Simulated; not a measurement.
**PBE0/def2-TZVPPD run of As2 (SMILES [As]#[As])**

Aim: the vertical electron affinity of As2 at PBE0/def2-TZVPPD, from 2 runs. 

The results are computed with an electronic-structure code.

13 further runs of the same task are left out: 13 set aside as unsound or not needed.

**What is known from experiment.**

The values describe the free arsenic dimer and come from reference works. For the ground state, X ¹Σg⁺, the compiled equilibrium bond length is 2.103 Å [1] and the compiled harmonic frequency ωe is 429.6 cm⁻¹ [1]. Both refer to the minimum of the potential curve, so a computed bond length and harmonic frequency can be set directly beside them.

The dissociation energy is given as 3.96 eV [1], 91 kcal/mol [3] and 91.6 kcal/mol [4], the last being an old compiled value. The three agree to within 1 kcal/mol, but reference works often draw on the same measurements, so this need not be independent confirmation. The energy is that of breaking the whole triple bond, and the separated atoms have to be computed in their spin-polarised quartet ground state.

The first ionisation potential is compiled as 9.69 eV [2]. It is a difference in total energy between cation and molecule, not an orbital energy.

The enthalpy of formation of the gas from the elements is listed as 53.30 kcal/mol at 0 K [5] and 53.1 kcal/mol at 298.15 K [5]. These are old values and later evaluations are lower, so neither is a sound benchmark. The comparison would also test the description of solid arsenic, the reference state, as much as that of the molecule.

Sources

[1] a printed reference work, on molecular orbitals and spectroscopic parameters of dimers
[2] a printed reference work, on ionic radii, ionisation potentials and electron affinities
[3] a printed reference work, on polar covalent bond energies of small molecules
[4] a printed reference work, on covalent bond energies and electronegativity of elements
[5] a printed reference work, on standard thermochemical data for arsenic and barium compounds

This is context; the session makes no direct comparison.

### Step 1. The structure to begin with

As2: 2 atoms, total charge 0, spin state singlet. SMILES: `[As]#[As]`. Geometry: relaxed at PBE0-D4/def2-TZVP.

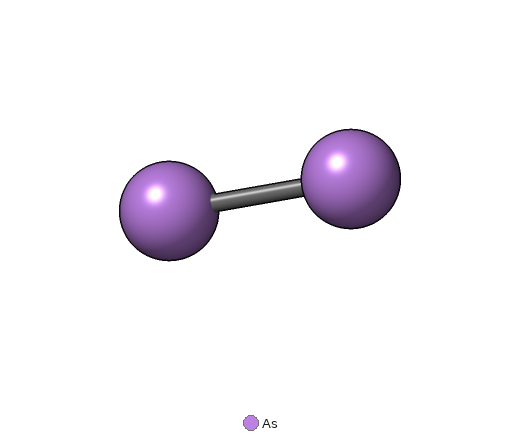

The structure, seen from a chosen angle (arsenic purple).

### Step 2. A single-point energy at PBE0/def2-TZVPPD

File job.yaml:

```yaml
crystal:
  periodic: [false, false, false]
  atoms:
    - symbol: As
      position_ang: [0.000000, -0.000000, 0.002480]
    - symbol: As
      position_ang: [-0.000000, 0.000000, 2.091490]
basis:
  gaussian: {orbitals: def2-TZVPPD.json}
accuracy: high
hamiltonian: {xc: {name: PBE0}}
output: {orbitals: {seedname: orbitals}}
```

The basis set def2-TZVPPD is read from a file made from the Basis Set Exchange's data (not shown).

Command:

```
dft run job.yaml --threads 1 --pin off --max-ram 3480MiB --events-out events.jsonl --progress --plain --runs-dir runs
```

The log of the run:

```text
Warning: RAYON_NUM_THREADS=1 ignored (pool sized by the plan → 1); use --threads N
Functional definition: PBE0
  name "PBE0"
  parameter a = 0.25
  parameter kappa = 0.804
  parameter beta = 0.06672455060314922
  exchange = (1 - a)*pbe_x(kappa = kappa, mu = beta*pi^2/3) + a*exact_x
  correlation = pbe_c(beta = beta)
1359 factors; integrals over basis functions are off by at most 4.7e-9 eV
mean field evaluation 1: about -121667.6605 eV, gradient 1.4e1 eV
mean field evaluation 2: about -121667.8153 eV, gradient 8.8e0 eV
mean field evaluation 4: about -121667.9751 eV, gradient 2.5e-1 eV
mean field evaluation 8: about -121668.0208 eV, gradient 7.6e-3 eV
mean field evaluation 16: about -121668.0208 eV, gradient 1.2e-7 eV
mean field -121668.02083031 eV, -4471.2172959673 hartree, gradient 1.2e-8 eV, S^2 0.000000; 0 other end points of the search recorded, 0 dependent functions left out
reference -121668.02083214 eV, -4471.2172960345 hartree; 33, 33 occupied and 75, 75 virtual orbitals, 1359 factors
Total energy: -121668.02083214 eV, -4471.2172960345 hartree
```

Wall time 6.3 s (1 thread of Arm Neoverse V2, shared host); peak memory 0.29 GiB.

### Step 3. The doublet anion, same level

File molecule.yaml:

```yaml
crystal:
  periodic: [false, false, false]
  atoms:
    - {symbol: As, position_ang: [0.000000, -0.000000, 0.002480]}
    - {symbol: As, position_ang: [-0.000000, 0.000000, 2.091490]}
basis:
  gaussian:
    orbitals: def2-TZVPPD.json
total_charge: -1
magnetization:
  spin_polarized: true
  initial_magnetization: 1
hamiltonian:
  xc: pbe0
accuracy: high
output:
  orbitals: {seedname: orbitals}
```

The basis set def2-TZVPPD is read from a file made from the Basis Set Exchange's data (not shown).

Command:

```
dft run molecule.yaml --threads 1 --pin off --max-ram 3480MiB --events-out events.jsonl --progress --plain --runs-dir runs
```

The log of the run:

```text
Warning: RAYON_NUM_THREADS=1 ignored (pool sized by the plan → 1); use --threads N
[... 7 set-up lines as earlier in the session ...]
1359 factors; integrals over basis functions are off by at most 4.7e-9 eV
mean field evaluation 1: about -121668.1769 eV, gradient 1.6e1 eV
mean field evaluation 2: about -121668.1527 eV, gradient 1.7e1 eV
mean field evaluation 4: about -121668.6507 eV, gradient 3.5e-1 eV
mean field evaluation 8: about -121668.6993 eV, gradient 1.0e-2 eV
mean field evaluation 16: about -121668.6993 eV, gradient 6.2e-6 eV
mean field evaluation 32: about -121668.6993 eV, gradient 8.5e-8 eV
mean field -121668.69932901 eV, -4471.2422303346 hartree, gradient 1.3e-8 eV, S^2 0.755088; 2 other end points of the search recorded, 0 dependent functions left out
reference -121668.69933085 eV, -4471.2422304022 hartree; 34, 33 occupied and 74, 75 virtual orbitals, 1359 factors
Total energy: -121668.69933085 eV, -4471.2422304022 hartree
```

Run time: 17 s. Hardware: 1 thread of Arm Neoverse V2, shared host; peak memory 0.43 GiB.

### Step 4. What came out

At PBE0/def2-TZVPPD:

| quantity | value |
| --- | --- |
| singlet As2: total energy | -4471.21730 Eh |
| singlet As2: HOMO energy | -7.49 eV |
| singlet As2: LUMO energy | -2.67 eV |
| singlet As2: HOMO–LUMO gap | 4.81 eV |
| doublet anion: total energy | -4471.24223 Eh |
| doublet anion: HOMO energy (highest over α and β) | 1.29 eV |
| doublet anion: LUMO energy (lowest over α and β) | 2.95 eV |
| doublet anion: ⟨S²⟩ | 0.755 |
| vertical electron affinity (to the doublet anion) | 0.678 eV |

At fixed nuclei the extra electron is bound by 0.68 eV (15.6 kcal/mol). The HOMO (doublet anion) lies at positive energy, 1.29 eV; only total energies tell whether the electron is bound.
